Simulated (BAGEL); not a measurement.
**PF3 (phosphorus trifluoride): a chain of runs**

Aim: the energy (HF/cc-pVDZ), then the energy (NEVPT2(2,2)/cc-pVDZ), then the energy (CASPT2(2,2)/cc-pVDZ) of PF3 (phosphorus trifluoride). 

Program for the calculation: BAGEL 1.2.2.

**Experimental background.**

These values describe the free PF₃ molecule in the gas phase, a pyramidal symmetric top, and all come from reference works. The rotational constant for the axes perpendicular to the symmetry axis (A = B) is 7819.9 MHz, compiled from rotational spectroscopy [5]. Another compilation gives 0.260847 cm⁻¹ [4], which on conversion agrees to about 0.1 MHz.

All four fundamentals appear in two compilations each. The symmetric stretch ν₁ (A₁) is put at 893.2 cm⁻¹ [2] and 892 cm⁻¹ [3], and the symmetric bend ν₂ (A₁) at 486.5 cm⁻¹ [2] and 487 cm⁻¹ [3]. The degenerate stretch ν₃ (E) is put at 858.4 cm⁻¹ [2] and 860 cm⁻¹ [1], and the degenerate bend ν₄ (E) at 345.6 cm⁻¹ [2] and 344 cm⁻¹ [1]. Within each pair the difference is below 2 cm⁻¹. Because these are observed fundamentals, harmonic wavenumbers calculated for the static molecule should lie higher, by roughly 10 cm⁻¹ for the stretches.

The dipole moment is given as 1.03 D [9] and 1.0 D [7]. For the geometry, one work gives a P–F length of 157 pm and an F–P–F angle of 97.7° [6]. Another gives a length of 1.56 Å, from gas electron diffraction or microwave work [8].

The first ionisation energy is 12.30 eV [13]. This matches the vertical energy usually reported for PF₃; the adiabatic energy is lower. The electron affinity is given as −1 eV [13], the negative sign meaning that the anion lies above the neutral molecule and a free electron.

The enthalpy of formation is less settled. The standard value for the gas is given as −958.4 kJ/mol [10], whereas other compilations have about −919 kJ/mol. A value of −944.8 kJ/mol, derived from the reaction of CaF₂ with PCl₃ [12], is 13.6 kJ/mol less negative than the first. An older value for the ideal gas, formed from the elements at 0 K, is −224.0 ± 0.9 kcal/mol [11]. Any comparison must use the same reference form of phosphorus, since red phosphorus lies below white by roughly 18 kJ/mol per mole of atoms.

Three geometric values are doubtful. A P–F length of 1.54 Å [7] is an old value and is short against the usual 1.57 Å. The accompanying F–P–F angle of 104° [7] is also old and is clearly too wide, the usual angle being about 97.8°. An angle of 96.9°, from gas electron diffraction or microwave work [8], is much closer but still slightly low, and later gas-phase work favours the larger angle.

Sources

[1] a printed reference work, on vibrational frequencies and rotational constants of small molecules
[2] a printed reference work, on vibrational frequencies of pyramidal inorganic molecules and ions
[3] a printed reference work, on rotational constants, vibrational frequencies and rotation barriers of molecules
[4] a printed reference work, on rotational constants and geometries of four-atomic molecules
[5] a printed reference work, on rotational energy levels of symmetric rotor molecules
[6] a printed reference work, on bonding and geometry of period 3 fluorides
[7] a printed reference work, on dipole moments and bond data of small molecules
[8] a printed reference work, on shapes of AB3 molecules and bond angles
[9] a printed reference work, on dielectric and dipole properties of inorganic substances
[10] a printed reference work, on standard thermodynamic properties of inorganic substances
[11] a printed reference work, on enthalpies of formation of small gas molecules
[12] a printed reference work, on thermochemistry and electrode potentials of phosphorus compounds
[13] a printed reference work, on absolute electronegativity and hardness of atoms and ligands

The runs below aren't set against these values.

## (1) The molecule

The species is PF3 (4 atoms), meant as a singlet with charge 0. As SMILES, `FP(F)F`. The P2–F4 distance was set to 2.986 Å, away from the relaxed value. At this shape a bond of the SMILES string is far longer than usual.

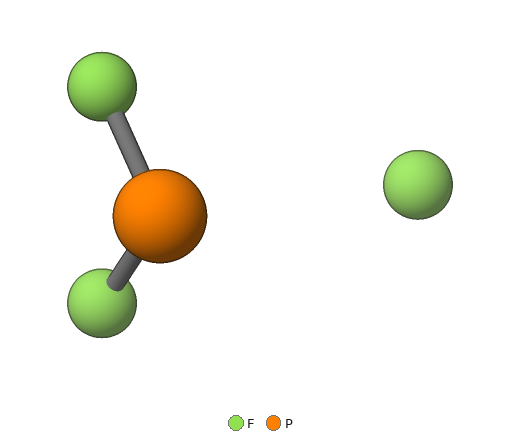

The structure, seen from a chosen angle (fluorine green, phosphorus orange).

## (2) A single-point energy at HF/cc-pVDZ (density fitting with svp-jkfit) (run 1)

Input file input.json:

```json
{ "bagel" : [

{
  "title" : "molecule",
  "basis" : "cc-pvdz.json",
  "df_basis" : "svp-jkfit",
  "geometry" : [
    { "atom" : "F", "xyz" : [  0.17790638, -2.49584822,  3.56133817 ] },
    { "atom" : "P", "xyz" : [ -1.96107462, -0.64807402,  2.65011223 ] },
    { "atom" : "F", "xyz" : [ -3.40558127, -2.55877610,  0.89417872 ] },
    { "atom" : "F", "xyz" : [  0.99210622,  1.97514175, -1.37950007 ] }
  ]
},
{ "title" : "hf" },
{ "title" : "print", "file" : "orbitals.molden", "orbitals" : true }

]}
```

The basis set cc-pVDZ is read from a file made from the Basis Set Exchange's data (not shown).

Launch:

```sh
$ BAGEL_NUM_THREADS=1 BAGEL input.json > input.out
```

Log:

```text
* using 1 threads per process

  ===============================================================
  ===============================================================

  *** Geometry ***

  { "atom" : "F", "xyz" : [      0.177906,     -2.495848,      3.561338 ] },
  { "atom" : "P", "xyz" : [     -1.961075,     -0.648074,      2.650112 ] },
  { "atom" : "F", "xyz" : [     -3.405581,     -2.558776,      0.894179 ] },
  { "atom" : "F", "xyz" : [      0.992106,      1.975142,     -1.379500 ] },

  Number of auxiliary basis functions:      359

  Since a DF basis is specified, we compute 2- and 3-index integrals:
    o Being stored without compression. Storage requirement is 0.010 GB

  Number of basis functions:       60
  Number of electrons      :       42

    * METHOD: MOLECULE                             0.10

  *** RHF ***

  === Nuclear Repulsion ===
   157.0997821692

      * DIIS with orbital gradients will be used.

  === RHF iteration (cc-pvdz.json) ===
      0       -638.48713834          0.02704552           0.03
      1       -637.58834080          0.05022275           0.02
      2       -638.86845043          0.00841720           0.02
      3       -638.91070241          0.00260062           0.03
      4       -638.91634527          0.00082471           0.03
      5       -638.91744769          0.00043938           0.03
      6       -638.91782494          0.00021227           0.03
      7       -638.91794202          0.00012912           0.03
      8       -638.91799914          0.00006017           0.03
      9       -638.91801093          0.00002941           0.03
     10       -638.91801457          0.00000868           0.03
     11       -638.91801466          0.00000345           0.03
     12       -638.91801467          0.00000139           0.03
     13       -638.91801467          0.00000070           0.03
     14       -638.91801467          0.00000011           0.03
     15       -638.91801467          0.00000008           0.03
     16       -638.91801468          0.00000002           0.03
     17       -638.91801468          0.00000001           0.03
     18       -638.91801468          0.00000001           0.03
    * SCF iteration converged.

    * Permanent dipole moment:
           (    1.864060,     1.132647,    -2.531404) a.u.

    * METHOD: HF                                   0.57

    * METHOD: PRINT                                0.01

  ===============================================================
```

Run time: 0.8 s. Hardware: 1 thread of Arm Neoverse V1, shared host; peak memory 0.14 GiB.

## (3) The energy at NEVPT2(2,2)/cc-pVDZ (density fitting with svp-jkfit) (run 2)

Input file job.json:

```json
{ "bagel" : [

{
  "title" : "molecule",
  "basis" : "cc-pvdz.json",
  "df_basis" : "svp-jkfit",
  "geometry" : [
    { "atom" : "F", "xyz" : [     0.17790638,    -2.49584822,     3.56133817 ] },
    { "atom" : "P", "xyz" : [    -1.96107462,    -0.64807402,     2.65011223 ] },
    { "atom" : "F", "xyz" : [    -3.40558127,    -2.55877610,     0.89417872 ] },
    { "atom" : "F", "xyz" : [     0.99210622,     1.97514175,    -1.37950007 ] }
  ]
},

{
  "title" : "hf",
  "charge" : 0
},

{
  "title" : "nevpt2",
  "nstate" : 1,
  "nact" : 2,
  "nclosed" : 20,
  "charge" : 0,
  "active" : [21, 22],
  "maxiter" : 200,
  "natocc" : true,
  "ncore" : 8
},

{
  "title" : "print",
  "file" : "orbitals.molden",
  "orbitals" : true
}

]}
```

The basis set cc-pVDZ is read from a file made from the Basis Set Exchange's data (not shown).

Launch:

```sh
$ BAGEL_NUM_THREADS=1 BAGEL job.json > job.out
```

Log:

```text
* using 1 threads per process

  ===============================================================
  ===============================================================

  *** Geometry ***

  { "atom" : "F", "xyz" : [      0.177906,     -2.495848,      3.561338 ] },
  { "atom" : "P", "xyz" : [     -1.961075,     -0.648074,      2.650112 ] },
  { "atom" : "F", "xyz" : [     -3.405581,     -2.558776,      0.894179 ] },
  { "atom" : "F", "xyz" : [      0.992106,      1.975142,     -1.379500 ] },

  Number of auxiliary basis functions:      359

  Since a DF basis is specified, we compute 2- and 3-index integrals:
    o Being stored without compression. Storage requirement is 0.010 GB

  Number of basis functions:       60
  Number of electrons      :       42

    * METHOD: MOLECULE                             0.10

  *** RHF ***

  === Nuclear Repulsion ===
   157.0997821692

      * DIIS with orbital gradients will be used.

  === RHF iteration (cc-pvdz.json) ===
      0       -638.48713834          0.02704552           0.03
      1       -637.58834080          0.05022275           0.03
      2       -638.86845043          0.00841720           0.03
      3       -638.91070241          0.00260062           0.03
      4       -638.91634527          0.00082471           0.03
      5       -638.91744769          0.00043938           0.03
[... 11 lines of this table left out ...]
     17       -638.91801468          0.00000001           0.03
     18       -638.91801468          0.00000001           0.03
    * SCF iteration converged.

    * Permanent dipole moment:
           (    1.864060,     1.132647,    -2.531404) a.u.

    * METHOD: HF                                   0.58

    * freezing 8 orbitals
  ---------------------------
      CASSCF calculation
  ---------------------------

    ==== Active orbitals : =====
         Orbital 21
         Orbital 22
    ============================

    * nstate   :      1
    * nclosed  :     20
    * nact     :      2
    * nvirt    :     38
  === CASSCF iteration (cc-pvdz.json) ===

    * Using the second-order algorithm

      0  0      -638.96179912     2.33e-02      0.01

      1  0      -639.00858762     4.96e-03      0.16

      2  0      -639.01251704     2.24e-03      0.18

[... 23 lines of this table left out ...]

     15  0      -639.01336509     5.61e-09      0.12

    * Second-order optimization converged. *

     guess   0:   closed 1.                   open ..

  === FCI iteration ===

      0  0      -638.85995649     1.32e-01      0.00
      1  0      -638.96972236     5.40e-02      0.00
      2  0 *    -639.01336509     6.37e-16      0.00

     * ci vector, state   0, <S^2> = 0.0000
       2.     0.8428994535
       .2    -0.5380711024

  === DF-NEVPT2 calculation ===

    * 3-index integral transformation done
    * assembly done

      NEVPT2 correlation energy:   -0.6218675357      0.07

          (+0)     -0.5129739937
          (+0)'    -0.0214163499
          (+1)     -0.0300828025
          (+1)'    -0.0000000000
          (+2)     -0.0004826665
          (-1)     -0.0563379325
          (-1)'     0.0000000000
          (-2)     -0.0005737907

      NEVPT2 total energy:       -639.6352326250

    * METHOD: NEVPT2                               2.68

    * METHOD: PRINT                                0.01

  ===============================================================
```

Wall time 3.6 s (1 thread of Arm Neoverse V1, shared host); peak memory 0.14 GiB.

## (4) A single-point energy at CASPT2(2,2)/cc-pVDZ (density fitting with svp-jkfit) (run 3)

Input file calc.json:

```json
{ "bagel": [

{
  "title": "molecule",
  "basis": "cc-pvdz.json",
  "df_basis": "svp-jkfit",
  "geometry": [
    { "atom": "F", "xyz": [  0.17790638, -2.49584822,  3.56133817 ] },
    { "atom": "P", "xyz": [ -1.96107462, -0.64807402,  2.65011223 ] },
    { "atom": "F", "xyz": [ -3.40558127, -2.55877610,  0.89417872 ] },
    { "atom": "F", "xyz": [  0.99210622,  1.97514175, -1.37950007 ] }
  ]
},
{
  "title": "hf"
},
{
  "title": "casscf",
  "nstate": 1,
  "nact": 2,
  "nclosed": 20,
  "active": [21, 22],
  "maxiter": 200,
  "natocc": true
},
{
  "title": "print",
  "file": "orbitals.molden",
  "orbitals": true
},
{
  "title": "smith",
  "method": "caspt2",
  "ms": true,
  "xms": true,
  "sssr": true,
  "shift": 0.2,
  "shift_imag": true,
  "ncore": 8
}

]}
```

The basis set cc-pVDZ is read from a file made from the Basis Set Exchange's data (not shown).

Launch:

```sh
$ BAGEL_NUM_THREADS=1 BAGEL calc.json > calc.out
```

Log:

```text
* using 1 threads per process

  ===============================================================
  ===============================================================

  *** Geometry ***

  { "atom" : "F", "xyz" : [      0.177906,     -2.495848,      3.561338 ] },
  { "atom" : "P", "xyz" : [     -1.961075,     -0.648074,      2.650112 ] },
  { "atom" : "F", "xyz" : [     -3.405581,     -2.558776,      0.894179 ] },
  { "atom" : "F", "xyz" : [      0.992106,      1.975142,     -1.379500 ] },

  Number of auxiliary basis functions:      359

  Since a DF basis is specified, we compute 2- and 3-index integrals:
    o Being stored without compression. Storage requirement is 0.010 GB

  Number of basis functions:       60
  Number of electrons      :       42

    * METHOD: MOLECULE                             0.10

  *** RHF ***

  === Nuclear Repulsion ===
   157.0997821692

      * DIIS with orbital gradients will be used.

[... 6 lines left out ...]
    * SCF iteration converged.
[... 1 line left out ...]
    * Permanent dipole moment:
[... 27 lines left out ...]
    * Second-order optimization converged. *
[... 9 lines left out ...]
     * ci vector, state   0, <S^2> = 0.0000
[... 16 lines left out ...]
    * Zeroth order energy : state  0       -0.5646097619

    * CASPT2 iteration is performed using orthogonal basis

      -------------------------------------------  CASPT2 iteration  ---------------------------------------------------
       #      aibj      arbs      arbi      airj      risj      airs      arst      rist         Etot      error   time
      ------------------------------------------------------------------------------------------------------------------

       0  -0.51194  -0.00068  -0.06007  -0.03258  -0.00083  -0.02151  -0.00000   0.00000   -0.6276142  0.0009733   0.04
       1  -0.51195  -0.00068  -0.06013  -0.03262  -0.00086  -0.02163  -0.00000  -0.00000   -0.6278717  0.0000996   0.03
       2  -0.51195  -0.00068  -0.06013  -0.03262  -0.00086  -0.02163  -0.00000  -0.00000   -0.6278753  0.0000149   0.03
       3  -0.51195  -0.00068  -0.06013  -0.03262  -0.00086  -0.02163  -0.00000  -0.00000   -0.6278754  0.0000027   0.04
       4  -0.51195  -0.00068  -0.06013  -0.03262  -0.00086  -0.02163   0.00000  -0.00000   -0.6278755  0.0000003   0.04

      ------------------------------------------------------------------------------------------------------------------

    * CASPT2 energy : state  0     -639.6432227025
        w/o shift correction       -639.6412405405
        reference weight              0.8701571458

    * METHOD: SMITH                                0.29

  ===============================================================
```

It took 3.9 s on 1 thread of Arm Neoverse V1, shared host; peak memory 0.14 GiB.

## (5) Results

```
                                quantity          value
         run 1, HF/cc-pVDZ: total energy  -638.91801 Eh
        run 1, HF/cc-pVDZ: dipole moment         8.49 D
          run 1, HF/cc-pVDZ: HOMO energy      -10.11 eV
          run 1, HF/cc-pVDZ: LUMO energy       -2.12 eV
        run 1, HF/cc-pVDZ: HOMO–LUMO gap        7.99 eV
run 2, NEVPT2(2,2)/cc-pVDZ: total energy  -639.63523 Eh
run 3, CASPT2(2,2)/cc-pVDZ: total energy  -639.64322 Eh
```

**Reading.** One bond (run 1, HF/cc-pVDZ) is far stretched, which a spin-restricted single reference describes badly; a broken-symmetry solution may lie lower.
